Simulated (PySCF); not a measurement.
# CH6Si (methylsilane): levels of theory compared

We compute a comparison of 4 runs (HF/STO-3G, HF/def2-SVP, HF/def2-TZVP, HF/def2-TZVPP) of CH6Si (methylsilane). Input form: a Python script.

The calculation is run with PySCF 2.14.0.

**What is known from experiment.**

Methylsilane is a symmetric rotor whose threefold axis runs along the C–Si bond. A compilation of rotational spectroscopy gives the rotational constant B, perpendicular to that axis, as 10968.96 MHz [5]. The compiled C–Si bond length is 1.867 Å [4], and the compiled electric dipole moment of the gas-phase molecule is 0.735 D [1].

The gas-phase heat of formation from the elements is listed as −8.0 kcal/mol, a compiled experimental value [3]. For breaking one Si–H bond to give CH₃SiH₂ and H, a reference work lists an enthalpy of 374.9 kJ/mol at 298 K [6]; this is an older value, and later work puts it higher. Zero-point energy, only partly offset by thermal terms, places this enthalpy roughly 20 kJ/mol below the static bond energy.

Fragmentation on ionization was studied in the gas phase by electron impact with the retarding potential difference method. The compiled appearance energies are 11.45 ± 0.05 eV for CH₄Si⁺, formed with loss of H₂, 11.80 ± 0.05 eV for CH₅Si⁺, formed with loss of H, and 14.05 ± 0.05 eV for CH₃Si⁺, formed with loss of H₂ and H [2]. Among these three channels, loss of H₂ thus opens first, 0.35 eV below loss of a hydrogen atom. These energies are onsets of ion formation, not adiabatic reaction energies.

Sources

[1] a printed reference work, on gas-phase electric dipole moments of small molecules
[2] a printed reference work, on ionization and appearance potentials of silicon compounds
[3] a printed reference work, on calculated and experimental heats of formation of molecules
[4] a printed reference work, on pi bonding and geometry of small molecules
[5] a printed reference work, on rotational energy levels of symmetric rotor molecules
[6] a printed reference work, on bond dissociation energies of polyatomic molecules

The runs below aren't set against these values.

### 1 The structure to begin with

The species is CH6Si (8 atoms), meant as a singlet with charge 0. As SMILES, `C[SiH3]`. Geometry: relaxed at PBE0-D4/def2-TZVP.

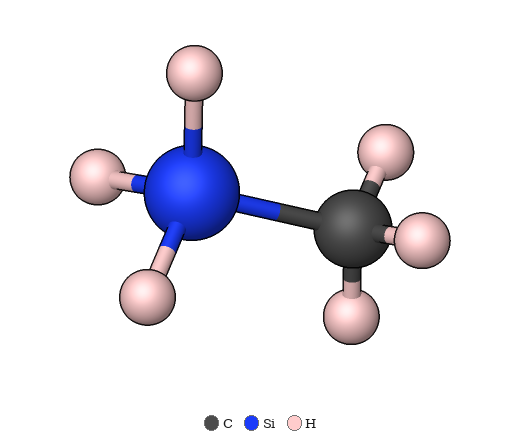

Viewed from a chosen angle; carbon dark grey, silicon blue, hydrogen pink.

### 2 The polarisability at HF/STO-3G (run 1)

calc.py reads:

```python
import numpy
from pyscf import gto, scf
from pyscf.prop.polarizability import rhf

mol = gto.M(
    atom=[
    ('C', (-0.181500, 0.239740, -0.940300)),
    ('Si', (0.162420, -0.214550, 0.841500)),
    ('H', (-1.240470, 0.112510, -1.175580)),
    ('H', (0.395470, -0.391420, -1.619800)),
    ('H', (0.086600, 1.280720, -1.133860)),
    ('H', (-0.624960, 0.646220, 1.765390)),
    ('H', (1.605560, -0.040010, 1.159870)),
    ('H', (-0.203110, -1.633210, 1.102780)),
],
    spin=0,
    basis='sto-3g',
    max_memory=1860,
    verbose=4,
    charge=0,
)

hf = scf.RHF(mol)
hf.conv_tol = 1e-10
hf.kernel()
if not hf.converged:
    hf = hf.newton().run(hf.mo_coeff, hf.mo_occ)

e_tot = hf.e_tot
print('E(%s) = %.9f' % ('HF', e_tot))
pol = rhf.Polarizability(hf)
alpha = pol.polarizability()
print('isotropic polarizability %.4f bohr^3' % (numpy.trace(alpha) / 3))
alpha_w = pol.polarizability_with_freq(freq=0.0774)
beta = pol.hyper_polarizability()
```

The run is started by

```console
$ OMP_NUM_THREADS=1 python calc.py
```

What it wrote:

```text
PySCF version 2.14.0

[INPUT] num. atoms = 8
[INPUT] num. electrons = 26
[INPUT] charge = 0
[INPUT] spin (= nelec alpha-beta = 2S) = 0
[INPUT] symmetry False subgroup None
[INPUT] Mole.unit = angstrom
[INPUT] Symbol           X                Y                Z      unit          X                Y                Z       unit  Magmom
[INPUT]  1 C     -0.181500000000   0.239740000000  -0.940300000000 AA   -0.342985291609   0.453042941103  -1.776909474929 Bohr   0.0
[INPUT]  2 Si     0.162420000000  -0.214550000000   0.841500000000 AA    0.306929317152  -0.405440740025   1.590204533821 Bohr   0.0
[INPUT]  3 H     -1.240470000000   0.112510000000  -1.175580000000 AA   -2.344148565739   0.212613086275  -2.221524237516 Bohr   0.0
[INPUT]  4 H      0.395470000000  -0.391420000000  -1.619800000000 AA    0.747329990482  -0.739676599677  -3.060978376570 Bohr   0.0
[INPUT]  5 H      0.086600000000   1.280720000000  -1.133860000000 AA    0.163650282387   2.420210042253  -2.142684863599 Bohr   0.0
[INPUT]  6 H     -0.624960000000   0.646220000000   1.765390000000 AA   -1.181003238808   1.221178816216   3.336103603046 Bohr   0.0
[INPUT]  7 H      1.605560000000  -0.040010000000   1.159870000000 AA    3.034068676557  -0.075607942244   2.191836640099 Bohr   0.0
[INPUT]  8 H     -0.203110000000  -1.633210000000   1.102780000000 AA   -0.383822273160  -3.086319603901   2.083952175648 Bohr   0.0

nuclear repulsion = 62.8486560138707
number of shells = 14
number of NR pGTOs = 60
number of NR cGTOs = 20
basis = sto-3g
ecp = {}

******** <class 'pyscf.scf.hf.RHF'> ********
method = RHF
initial guess = minao
damping factor = 0
level_shift factor = 0
DIIS = <class 'pyscf.scf.diis.CDIIS'>
diis_start_cycle = 1
diis_space = 8
diis_damp = 0
SCF conv_tol = 1e-10
SCF conv_tol_grad = None
SCF max_cycles = 50
direct_scf = True
direct_scf_tol = 1e-13
Set gradient conv threshold to 1e-05
Initial guess from minao.
init E= -326.08024242837
  HOMO = -0.318748209915987  LUMO = 0.370396225557652  gap/eV = 18.75258
cycle= 1 E= -326.49689305096  delta_E= -0.417  |g|= 0.13  |ddm|= 2.82
  HOMO = -0.386251102945726  LUMO = 0.516399540068004  gap/eV = 24.56238
cycle= 2 E= -326.504397974196  delta_E= -0.0075  |g|= 0.0299  |ddm|= 0.236
  HOMO = -0.396786837004464  LUMO = 0.515229773482691  gap/eV = 24.81724
cycle= 3 E= -326.504854388212  delta_E= -0.000456  |g|= 0.0064  |ddm|= 0.066
  HOMO = -0.394211938621162  LUMO = 0.516944281865026  gap/eV = 24.79382
cycle= 4 E= -326.504868301246  delta_E= -1.39e-05  |g|= 0.000371  |ddm|= 0.0105
  HOMO = -0.39433938177081  LUMO = 0.516832148460923  gap/eV = 24.79424
cycle= 5 E= -326.50486838179  delta_E= -8.05e-08  |g|= 5.55e-05  |ddm|= 0.000783
  HOMO = -0.39432475714621  LUMO = 0.516846637541057  gap/eV = 24.79424
cycle= 6 E= -326.504868383521  delta_E= -1.73e-09  |g|= 8.66e-06  |ddm|= 0.000117
  HOMO = -0.394327042847689  LUMO = 0.516842905573186  gap/eV = 24.79420
cycle= 7 E= -326.50486838357  delta_E= -4.89e-11  |g|= 9.21e-07  |ddm|= 2.17e-05
  HOMO = -0.394326949053576  LUMO = 0.516842723855983  gap/eV = 24.79419
Extra cycle  E= -326.504868383571  delta_E= -1.14e-12  |g|= 2.8e-07  |ddm|= 1.75e-06
converged SCF energy = -326.504868383571
E(HF) = -326.504868384
Isotropic polarizability 16.2340406636
Polarizability anisotropy 1.50369895718
isotropic polarizability 16.2340 bohr^3
```

Run time: 0.81 s. Hardware: 1 thread of Arm Neoverse V1, shared host; peak memory 0.11 GiB.

### 3 The response to a field at HF/def2-SVP (run 2)

calc.py reads:

```python
import numpy
from pyscf import gto
from pyscf.prop.polarizability import rhf

mol = gto.M(
    atom='''
C   -0.181500   0.239740  -0.940300
Si   0.162420  -0.214550   0.841500
H   -1.240470   0.112510  -1.175580
H    0.395470  -0.391420  -1.619800
H    0.086600   1.280720  -1.133860
H   -0.624960   0.646220   1.765390
H    1.605560  -0.040010   1.159870
H   -0.203110  -1.633210   1.102780
''',
    basis='def2-svp',
    charge=0,
    max_memory=1860,
    verbose=4,
    spin=0,
)

hf = mol.RHF()
hf.conv_tol = 1e-10
hf.kernel()
if not hf.converged:
    hf = hf.newton().run(hf.mo_coeff, hf.mo_occ)

e_final = hf.e_tot
print('Final energy', e_final)
pol = rhf.Polarizability(hf)
alpha = pol.polarizability()
print('isotropic polarizability %.4f bohr^3' % (numpy.trace(alpha) / 3))
alpha_w = pol.polarizability_with_freq(freq=0.0774)
beta = pol.hyper_polarizability()
```

The run is started by

```console
$ OMP_NUM_THREADS=1 python calc.py
```

What it wrote:

```text
PySCF version 2.14.0

[INPUT] num. atoms = 8
[INPUT] num. electrons = 26
[INPUT] charge = 0
[INPUT] spin (= nelec alpha-beta = 2S) = 0
[INPUT] symmetry False subgroup None
[INPUT] Mole.unit = angstrom
[INPUT] Symbol           X                Y                Z      unit          X                Y                Z       unit  Magmom
[INPUT]  1 C     -0.181500000000   0.239740000000  -0.940300000000 AA   -0.342985291609   0.453042941103  -1.776909474929 Bohr   0.0
[INPUT]  2 Si     0.162420000000  -0.214550000000   0.841500000000 AA    0.306929317152  -0.405440740025   1.590204533821 Bohr   0.0
[INPUT]  3 H     -1.240470000000   0.112510000000  -1.175580000000 AA   -2.344148565739   0.212613086275  -2.221524237516 Bohr   0.0
[INPUT]  4 H      0.395470000000  -0.391420000000  -1.619800000000 AA    0.747329990482  -0.739676599677  -3.060978376570 Bohr   0.0
[INPUT]  5 H      0.086600000000   1.280720000000  -1.133860000000 AA    0.163650282387   2.420210042253  -2.142684863599 Bohr   0.0
[INPUT]  6 H     -0.624960000000   0.646220000000   1.765390000000 AA   -1.181003238808   1.221178816216   3.336103603046 Bohr   0.0
[INPUT]  7 H      1.605560000000  -0.040010000000   1.159870000000 AA    3.034068676557  -0.075607942244   2.191836640099 Bohr   0.0
[INPUT]  8 H     -0.203110000000  -1.633210000000   1.102780000000 AA   -0.383822273160  -3.086319603901   2.083952175648 Bohr   0.0

nuclear repulsion = 62.8486560138707
number of shells = 32
number of NR pGTOs = 102
number of NR cGTOs = 62
basis = def2-svp
ecp = {}

******** <class 'pyscf.scf.hf.RHF'> ********
method = RHF
initial guess = minao
damping factor = 0
level_shift factor = 0
DIIS = <class 'pyscf.scf.diis.CDIIS'>
diis_start_cycle = 1
diis_space = 8
diis_damp = 0
SCF conv_tol = 1e-10
SCF conv_tol_grad = None
SCF max_cycles = 50
direct_scf = True
direct_scf_tol = 1e-13
Set gradient conv threshold to 1e-05
Initial guess from minao.
init E= -329.945474849121
  HOMO = -0.357806821946032  LUMO = 0.0976528062747537  gap/eV = 12.39369
cycle= 1 E= -330.15030420198  delta_E= -0.205  |g|= 0.224  |ddm|= 2.27
  HOMO = -0.466283768199709  LUMO = 0.146856474742775  gap/eV = 16.68440
cycle= 2 E= -330.171511251144  delta_E= -0.0212  |g|= 0.0559  |ddm|= 0.298
  HOMO = -0.452293219562173  LUMO = 0.158602596162722  gap/eV = 16.62332
cycle= 3 E= -330.173159766462  delta_E= -0.00165  |g|= 0.0109  |ddm|= 0.11
  HOMO = -0.458937759390388  LUMO = 0.156781356647496  gap/eV = 16.75457
cycle= 4 E= -330.173210705349  delta_E= -5.09e-05  |g|= 0.0027  |ddm|= 0.0187
  HOMO = -0.458770784532335  LUMO = 0.156780850971021  gap/eV = 16.75001
cycle= 5 E= -330.173214844246  delta_E= -4.14e-06  |g|= 0.000763  |ddm|= 0.00619
  HOMO = -0.458988944695625  LUMO = 0.156753769399892  gap/eV = 16.75521
cycle= 6 E= -330.173215201186  delta_E= -3.57e-07  |g|= 0.000168  |ddm|= 0.00203
  HOMO = -0.459000447644792  LUMO = 0.156754266195675  gap/eV = 16.75554
cycle= 7 E= -330.173215222365  delta_E= -2.12e-08  |g|= 3.36e-05  |ddm|= 0.000551
  HOMO = -0.459001488969989  LUMO = 0.156754165676049  gap/eV = 16.75556
cycle= 8 E= -330.173215223247  delta_E= -8.82e-10  |g|= 6.61e-06  |ddm|= 0.000105
  HOMO = -0.459001955697694  LUMO = 0.156754290457903  gap/eV = 16.75558
cycle= 9 E= -330.173215223281  delta_E= -3.43e-11  |g|= 9.1e-07  |ddm|= 2.03e-05
  HOMO = -0.459001820113607  LUMO = 0.156754399437082  gap/eV = 16.75558
Extra cycle  E= -330.173215223283  delta_E= -1.71e-12  |g|= 3.26e-07  |ddm|= 1.98e-06
converged SCF energy = -330.173215223283
Final energy -330.17321522328285
Isotropic polarizability 34.483077709
Polarizability anisotropy 2.0105316268
isotropic polarizability 34.4831 bohr^3
```

Wall time 6.9 s (1 thread of Arm Neoverse V1, shared host); peak memory 0.13 GiB.

Run 3 isn't shown in full; the table further down has it.

### 4 The response to a field at HF/def2-TZVPP (run 4)

calc.py reads:

```python
import numpy
from pyscf import gto, scf
from pyscf.prop.polarizability import rhf

system = gto.Mole()
system.atom = '''
C     -0.181500     0.239740    -0.940300
Si     0.162420    -0.214550     0.841500
H     -1.240470     0.112510    -1.175580
H      0.395470    -0.391420    -1.619800
H      0.086600     1.280720    -1.133860
H     -0.624960     0.646220     1.765390
H      1.605560    -0.040010     1.159870
H     -0.203110    -1.633210     1.102780
'''
system.basis = 'def2-tzvpp'
system.verbose = 4
system.max_memory = 1860
system.charge = 0
system.build()

hf = scf.RHF(system)
hf.conv_tol = 1e-10
hf.kernel()
if not hf.converged:
    hf = hf.newton().run(hf.mo_coeff, hf.mo_occ)

e_tot = hf.e_tot
print('Final energy', e_tot)
pol = rhf.Polarizability(hf)
alpha = pol.polarizability()
print('isotropic polarizability %.4f bohr^3' % (numpy.trace(alpha) / 3))
alpha_w = pol.polarizability_with_freq(freq=0.0774)
beta = pol.hyper_polarizability()
```

The run is started by

```console
$ OMP_NUM_THREADS=1 python calc.py
```

What it wrote:

```text
PySCF version 2.14.0

[INPUT] num. atoms = 8
[INPUT] num. electrons = 26
[INPUT] charge = 0
[INPUT] spin (= nelec alpha-beta = 2S) = 0
[INPUT] symmetry False subgroup None
[INPUT] Mole.unit = angstrom
[INPUT] Symbol           X                Y                Z      unit          X                Y                Z       unit  Magmom
[INPUT]  1 C     -0.181500000000   0.239740000000  -0.940300000000 AA   -0.342985291609   0.453042941103  -1.776909474929 Bohr   0.0
[INPUT]  2 Si     0.162420000000  -0.214550000000   0.841500000000 AA    0.306929317152  -0.405440740025   1.590204533821 Bohr   0.0
[INPUT]  3 H     -1.240470000000   0.112510000000  -1.175580000000 AA   -2.344148565739   0.212613086275  -2.221524237516 Bohr   0.0
[INPUT]  4 H      0.395470000000  -0.391420000000  -1.619800000000 AA    0.747329990482  -0.739676599677  -3.060978376570 Bohr   0.0
[INPUT]  5 H      0.086600000000   1.280720000000  -1.133860000000 AA    0.163650282387   2.420210042253  -2.142684863599 Bohr   0.0
[INPUT]  6 H     -0.624960000000   0.646220000000   1.765390000000 AA   -1.181003238808   1.221178816216   3.336103603046 Bohr   0.0
[INPUT]  7 H      1.605560000000  -0.040010000000   1.159870000000 AA    3.034068676557  -0.075607942244   2.191836640099 Bohr   0.0
[INPUT]  8 H     -0.203110000000  -1.633210000000   1.102780000000 AA   -0.383822273160  -3.086319603901   2.083952175648 Bohr   0.0

nuclear repulsion = 62.8486560138707
number of shells = 61
number of NR pGTOs = 205
number of NR cGTOs = 157
basis = def2-tzvpp
ecp = {}

******** <class 'pyscf.scf.hf.RHF'> ********
method = RHF
initial guess = minao
damping factor = 0
level_shift factor = 0
DIIS = <class 'pyscf.scf.diis.CDIIS'>
diis_start_cycle = 1
diis_space = 8
diis_damp = 0
SCF conv_tol = 1e-10
SCF conv_tol_grad = None
SCF max_cycles = 50
direct_scf = True
direct_scf_tol = 1e-13
Set gradient conv threshold to 1e-05
Initial guess from minao.
init E= -330.093293299079
  HOMO = -0.357066699723614  LUMO = 0.0722287012322056  gap/eV = 11.68172
cycle= 1 E= -330.29648372428  delta_E= -0.203  |g|= 0.233  |ddm|= 1.75
  HOMO = -0.463354717315454  LUMO = 0.110893173742493  gap/eV = 15.62608
cycle= 2 E= -330.319276429482  delta_E= -0.0228  |g|= 0.0627  |ddm|= 0.244
  HOMO = -0.451142614521815  LUMO = 0.119369771756862  gap/eV = 15.52443
cycle= 3 E= -330.321333926528  delta_E= -0.00206  |g|= 0.0162  |ddm|= 0.0961
  HOMO = -0.456112868042537  LUMO = 0.118740689057347  gap/eV = 15.64256
cycle= 4 E= -330.321423199903  delta_E= -8.93e-05  |g|= 0.00308  |ddm|= 0.014
  HOMO = -0.456444809887781  LUMO = 0.118670461449973  gap/eV = 15.64968
cycle= 5 E= -330.321430236484  delta_E= -7.04e-06  |g|= 0.000834  |ddm|= 0.00494
  HOMO = -0.456720341145994  LUMO = 0.118647388610842  gap/eV = 15.65655
cycle= 6 E= -330.321430683115  delta_E= -4.47e-07  |g|= 0.00028  |ddm|= 0.00152
  HOMO = -0.456663610204313  LUMO = 0.118660497189857  gap/eV = 15.65537
cycle= 7 E= -330.321430724605  delta_E= -4.15e-08  |g|= 5.76e-05  |ddm|= 0.000469
  HOMO = -0.456679624574177  LUMO = 0.118656562208518  gap/eV = 15.65570
cycle= 8 E= -330.321430726965  delta_E= -2.36e-09  |g|= 1.12e-05  |ddm|= 0.000125
  HOMO = -0.456679527828873  LUMO = 0.118656923678373  gap/eV = 15.65570
cycle= 9 E= -330.321430727055  delta_E= -8.98e-11  |g|= 1.93e-06  |ddm|= 2.59e-05
  HOMO = -0.456679381685444  LUMO = 0.118657022290744  gap/eV = 15.65570
Extra cycle  E= -330.321430727057  delta_E= -2.84e-12  |g|= 7.63e-07  |ddm|= 4.13e-06
converged SCF energy = -330.321430727057
Final energy -330.32143072705736
Isotropic polarizability 38.7680976284
Polarizability anisotropy 4.05902186791
isotropic polarizability 38.7681 bohr^3
```

It took 5.5 min on 1 thread of Arm Neoverse V1, shared host; peak memory 0.69 GiB.

### 5 Overview of the runs

| run | level | energy (Eh) | dipole moment (D) | HOMO energy (eV) | LUMO energy (eV) | wall time |
| --- | --- | --- | --- | --- | --- | --- |
| 1 | HF/STO-3G | -326.504868 | 0.18 | -10.73 | 14.06 | 0.81 s |
| 2 | HF/def2-SVP | -330.173215 | 0.74 | -12.49 | 4.27 | 6.9 s |
| 3 | HF/def2-TZVP | -330.319868 | 0.76 | -12.43 | 3.22 | 65 s |
| 4 | HF/def2-TZVPP | -330.321431 | 0.76 | -12.43 | 3.23 | 5.5 min |

Convergence of the total energy of singlet CH6Si with the basis set, against the last point:

| basis set | from the last (mEh) | wall time |
| --- | --- | --- |
| STO-3G | +3816.562 | 0.81 s |
| def2-SVP | +148.216 | 6.9 s |
| def2-TZVP | +1.562 | 65 s |
| def2-TZVPP | +0.000 | 5.5 min |

Convergence of the dipole moment of singlet CH6Si with the basis set, against the last point:

| basis set | from the last (D) | wall time |
| --- | --- | --- |
| STO-3G | -0.5801 | 0.81 s |
| def2-SVP | -0.0230 | 6.9 s |
| def2-TZVP | +0.0018 | 65 s |
| def2-TZVPP | +0.0000 | 5.5 min |

### 6 Results

| quantity | value |
| --- | --- |
| run 4: total energy | -330.32143 Eh |
| run 4: dipole moment | 0.76 D |
| run 4: HOMO energy | -12.43 eV |
| run 4: LUMO energy | 3.23 eV |
| run 4: HOMO–LUMO gap | 15.66 eV |
| run 4: mean static polarisability | 38.8 bohr³ |
| run 4: mean polarisability at ω = 0.0774 Eh | 39.7 bohr³ |

In words: For the total energy of singlet CH6Si to stay within 10 mEh of the last point, def2-TZVP is the first point of the series from which all later ones do (65 s against 5.5 min). For the total energy of singlet CH6Si to stay within 2 mEh of the last point, def2-TZVP is the first point of the series from which all later ones do (65 s against 5.5 min). For the dipole moment of singlet CH6Si to stay within 0.02 D of the last point, def2-TZVP is the first point of the series from which all later ones do (65 s against 5.5 min). For the dipole moment of singlet CH6Si to stay within 0.005 D of the last point, def2-TZVP is the first point of the series from which all later ones do (65 s against 5.5 min). The dipole moment (its size) runs from 0.18 D (HF/STO-3G) to 0.76 D (HF/def2-TZVP). The HOMO–LUMO gap runs from 15.65 eV (HF/def2-TZVP) to 24.79 eV (HF/STO-3G). In run 1 the basis is minimal, so the values are rough. All runs together took 6.7 min, the longest 5.5 min.
